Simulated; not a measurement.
# One shape, several levels: triplet SiHCl3

Wanted: a comparison of 6 runs (U-r2SCAN0/STO-3G, U-revPBE/STO-3G, UHSE06/STO-3G, UPBE/STO-3G, UPBE0/STO-3G, UBCCD(T)/STO-3G) of triplet SiHCl3. 

Program for the calculation: unnamed code.

56 further runs of the same task are left out: 10 that didn't finish, 46 set aside as unsound or not needed.

**Experimental background.**

Q: What are the ionisation energies?
A: Photoelectron spectroscopy gives compiled vertical values of 11.94 eV for the a₂ chlorine lone pair and 14.75 eV for the e Si–Cl σ orbital [1].

Q: What is known of the structure and charge distribution?
A: Reference works give an Si–Cl bond length of 2.02 Å, an old value [5], and a total dipole moment of 0.86 D [2].

Q: Where do the Si–H vibrations lie?
A: Older compiled values put the stretch at 2256 cm⁻¹ and the doubly degenerate bend at 802 cm⁻¹ [6]. Later gas-phase values for the bend are about 10 cm⁻¹ higher. The stretch is tabulated as ω_e but is an observed fundamental; anharmonicity places the harmonic wavenumber roughly 70–80 cm⁻¹ above it.

Q: How strong is the Si–H bond?
A: An older compiled dissociation energy is 91.3 kcal/mol at 298 K [4]; later determinations are higher. Zero-point energy, partly offset by the thermal terms, makes the purely electronic dissociation energy larger than the 298 K value by roughly 4 kcal/mol.

Q: How readily do radicals abstract the hydrogen?
A: Arrhenius fits to gas kinetics give compiled activation energies of 4.3 kcal/mol for CH₃, forming CH₄ and SiCl₃, and 6.0 kcal/mol for CF₃, forming CHF₃ and SiCl₃ [3]. These are temperature coefficients of the rate, not classical barrier heights.

Sources

[1] a printed reference work, on photoelectron ionization energies of small inorganic molecules
[2] a printed reference work, on dielectric and dipole properties of inorganic substances
[3] a printed reference work, on gas-phase hydrogen abstraction by radicals from silanes
[4] a printed reference work, on bond dissociation energies of polyatomic molecules
[5] a printed reference work, on covalent bond distances in inorganic molecules
[6] a printed reference work, on molecular constants of gaseous chlorine compounds

This is context; the session makes no direct comparison.

**1. The molecule**

SiHCl3 has 5 atoms, charge 0, and is taken as a triplet. As SMILES of the parent species, `Cl[SiH](Cl)Cl`. The shape is that of a PBE0-D4/def2-TZVP optimisation. That shape belongs to the parent species and isn't relaxed for this state.

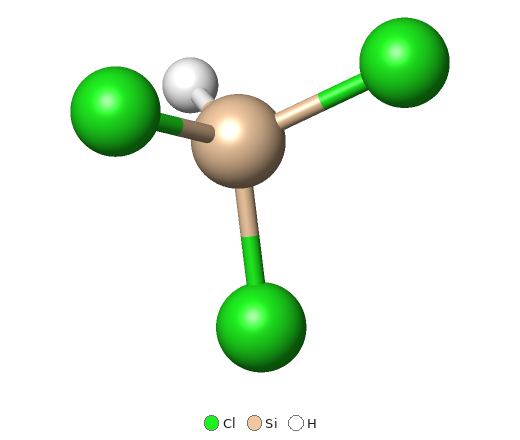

Viewed from a chosen angle; chlorine green, silicon light orange, hydrogen white.

**2. A single-point energy at U-r2SCAN0/STO-3G (run 1)**

Input file in.yaml:

```yaml
crystal:
  periodic: [false, false, false]
  atoms:
    - {symbol: Cl, position_ang: [1.690930, -0.571430, 0.891880]}
    - {symbol: Si, position_ang: [-0.081300, -0.012690, 0.075440]}
    - {symbol: Cl, position_ang: [0.017700, 1.933700, -0.491290]}
    - {symbol: Cl, position_ang: [-0.476020, -1.170520, -1.544190]}
    - {symbol: H, position_ang: [-1.151310, -0.179060, 1.068150]}
basis:
  gaussian: {orbitals: STO-3G}
hamiltonian: {xc: {name: r2SCAN0}}
magnetization: {spin_polarized: true, initial_magnetization: 2}
accuracy: high
```

Launch:

```
$ dft run in.yaml --threads 1 --pin off --max-ram 3480MiB --events-out events.jsonl --progress --plain --runs-dir runs
```

Standard output:

```text
Warning: RAYON_NUM_THREADS=1 ignored (pool sized by the plan → 1); use --threads N
Functional definition: r2SCAN0
  name "r2SCAN0"
  parameter a = 0.25
  parameter k0 = 0.174
  parameter k1 = 0.065
  parameter a1 = 4.9479
  exchange = (1 - a)*r2scan_x(k0 = k0, k1 = k1, a1 = a1) + a*exact_x
  correlation = r2scan_c
712 factors; integrals over basis functions are off by at most 2.0e-8 eV
mean field evaluation 1: about -44954.1485 eV, gradient 1.7e1 eV
mean field evaluation 2: about -44955.1137 eV, gradient 1.5e1 eV
mean field evaluation 4: about -44957.1600 eV, gradient 4.4e-1 eV
mean field evaluation 8: about -44957.2128 eV, gradient 5.3e-2 eV
mean field evaluation 16: about -44957.2129 eV, gradient 1.2e-4 eV
mean field evaluation 32: about -44957.2129 eV, gradient 2.6e-7 eV
mean field evaluation 64: about -44957.2255 eV, gradient 2.5e-2 eV
mean field evaluation 96: about -44957.2192 eV, gradient 8.3e-2 eV
mean field -44957.22560231 eV, -1652.1475677828 hartree, gradient 2.3e-8 eV, S^2 2.002483; 7 other end points of the search recorded, 0 dependent functions left out
reference -44957.22560279 eV, -1652.1475678007 hartree; 34, 32 occupied and 3, 5 virtual orbitals, 712 factors
Total energy: -44957.22560279 eV, -1652.1475678007 hartree
```

Run time: 66 s. Hardware: 1 thread of Arm Neoverse V2, shared host; peak memory 0.37 GiB.

**3. A single-point energy at U-revPBE/STO-3G (run 2)**

Input file job.yaml:

```yaml
crystal:
  periodic: [false, false, false]
  atoms:
    - symbol: Cl
      position_ang: [1.690930, -0.571430, 0.891880]
    - symbol: Si
      position_ang: [-0.081300, -0.012690, 0.075440]
    - symbol: Cl
      position_ang: [0.017700, 1.933700, -0.491290]
    - symbol: Cl
      position_ang: [-0.476020, -1.170520, -1.544190]
    - symbol: H
      position_ang: [-1.151310, -0.179060, 1.068150]
basis:
  gaussian:
    orbitals: STO-3G
magnetization:
  spin_polarized: true
  initial_magnetization: 2
hamiltonian:
  xc: {name: revPBE}
accuracy: high
```

Launch:

```
$ dft run job.yaml --threads 1 --pin off --max-ram 3480MiB --events-out events.jsonl --progress --plain --runs-dir runs
```

Standard output, cut to the lines that bear on the results:

```text
Warning: RAYON_NUM_THREADS=1 ignored (pool sized by the plan → 1); use --threads N
Functional definition: revPBE
  name "revPBE"
[...]
712 factors; integrals over basis functions are off by at most 2.0e-8 eV
[...]
mean field -44949.03283236 eV, -1651.8464890405 hartree, gradient 2.1e-8 eV, S^2 2.000542; 10 other end points of the search recorded, 0 dependent functions left out
reference -44949.03283470 eV, -1651.8464891264 hartree; 34, 32 occupied and 3, 5 virtual orbitals, 712 factors
Total energy: -44949.03283470 eV, -1651.8464891264 hartree
```

Wall time 17 s (1 thread of Arm Neoverse V2, shared host); peak memory 0.17 GiB.

Run 3 isn't shown in full; the table further down has it.

**4. The energy at UPBE/STO-3G (run 4)**

Input file run.yaml:

```yaml
crystal:
  periodic: [false, false, false]
  atoms:
    - {symbol: Cl, position_ang: [1.690930, -0.571430, 0.891880]}
    - {symbol: Si, position_ang: [-0.081300, -0.012690, 0.075440]}
    - {symbol: Cl, position_ang: [0.017700, 1.933700, -0.491290]}
    - {symbol: Cl, position_ang: [-0.476020, -1.170520, -1.544190]}
    - {symbol: H, position_ang: [-1.151310, -0.179060, 1.068150]}
basis:
  gaussian: {orbitals: STO-3G}
magnetization: {spin_polarized: true, initial_magnetization: 2}
hamiltonian: {xc: pbe}
accuracy: high
```

Launch:

```
$ dft run run.yaml --threads 1 --pin off --max-ram 3480MiB --events-out events.jsonl --progress --plain --runs-dir runs
```

Standard output, cut to the lines that bear on the results:

```text
Warning: RAYON_NUM_THREADS=1 ignored (pool sized by the plan → 1); use --threads N
Functional definition: PBE
  name "PBE"
[...]
712 factors; integrals over basis functions are off by at most 2.0e-8 eV
[...]
mean field -44936.76104847 eV, -1651.3955093007 hartree, gradient 2.5e-8 eV, S^2 2.000559; 8 other end points of the search recorded, 0 dependent functions left out
reference -44936.76105035 eV, -1651.3955093697 hartree; 34, 32 occupied and 3, 5 virtual orbitals, 712 factors
Total energy: -44936.76105035 eV, -1651.3955093697 hartree
```

Run time: 15 s. Hardware: 1 thread of Arm Neoverse V2, shared host; peak memory 0.17 GiB.

Run 5 isn't shown in full; the table further down has it.

**5. The energy at UBCCD(T)/STO-3G (run 6)**

in.yaml, as its differences from that of step 2:

```diff
@@ -1 +1,3 @@
+basis:
+  gaussian: {orbitals: STO-3G}
 crystal:
@@ -8,6 +10,5 @@
     - {symbol: H, position_ang: [-1.151310, -0.179060, 1.068150]}
-basis:
-  gaussian: {orbitals: STO-3G}
-hamiltonian: {xc: {name: r2SCAN0}}
 magnetization: {spin_polarized: true, initial_magnetization: 2}
+correlation: {method: bccd_t, frozen_orbitals: {Cl: 5, H: 0, Si: 5}}
 accuracy: high
+scf: {omitted_lower_state_checks: [cluster_reference, increment]}
```

Launch:

```
$ dft run in.yaml --threads 1 --pin off --max-ram 3480MiB --events-out events.jsonl --progress --plain --runs-dir runs
```

Standard output:

```text
Warning: RAYON_NUM_THREADS=1 ignored (pool sized by the plan → 1); use --threads N
[... 15 lines left out ...]
20 core orbitals not correlated: weight in the atoms' cores, before any rotation towards them, 1.000 or more for the frozen orbitals, at most 0.000 for the correlated occupied ones
[... 77 lines left out ...]
Total energy: -44893.58914687 eV, -1649.8089711796 hartree
Checks for a lower state left out: cluster_reference, increment
```

It took 3.9 s on 1 thread of Arm Neoverse V2, shared host; peak memory 0.13 GiB.

**6. Overview of the runs**

| run | level | frozen core orbitals | energy (Eh) | ⟨S²⟩ | wall time |
| --- | --- | --- | --- | --- | --- |
| 1 | U-r2SCAN0/STO-3G | – | -1652.147568 | 2.002 | 66 s |
| 2 | U-revPBE/STO-3G | – | -1651.846489 | 2.001 | 17 s |
| 3 | UHSE06/STO-3G | – | -1651.605666 | 2.001 | 30 s |
| 4 | UPBE/STO-3G | – | -1651.395509 | 2.001 | 15 s |
| 5 | UPBE0/STO-3G | – | -1651.632922 | 2.002 | 18 s |
| 6 | UBCCD(T)/STO-3G | 20 | -1649.808971 | 2.003 | 3.9 s |

**7. What came out**

```
                                           quantity           value
                                run 6: total energy  -1649.80897 Eh
run 6: correlation energy (20 core orbitals frozen)       -53.5 mEh
                              run 6: (T) correction       -2.13 mEh
           run 6: ⟨S²⟩ of the reference determinant           2.003
```

In words: Totals of different functionals can't be ranked against each other. In runs 1, 2, 3, 4, 5, 6 the basis is minimal, so the values are rough. All runs together took 2.5 min, the longest 66 s.
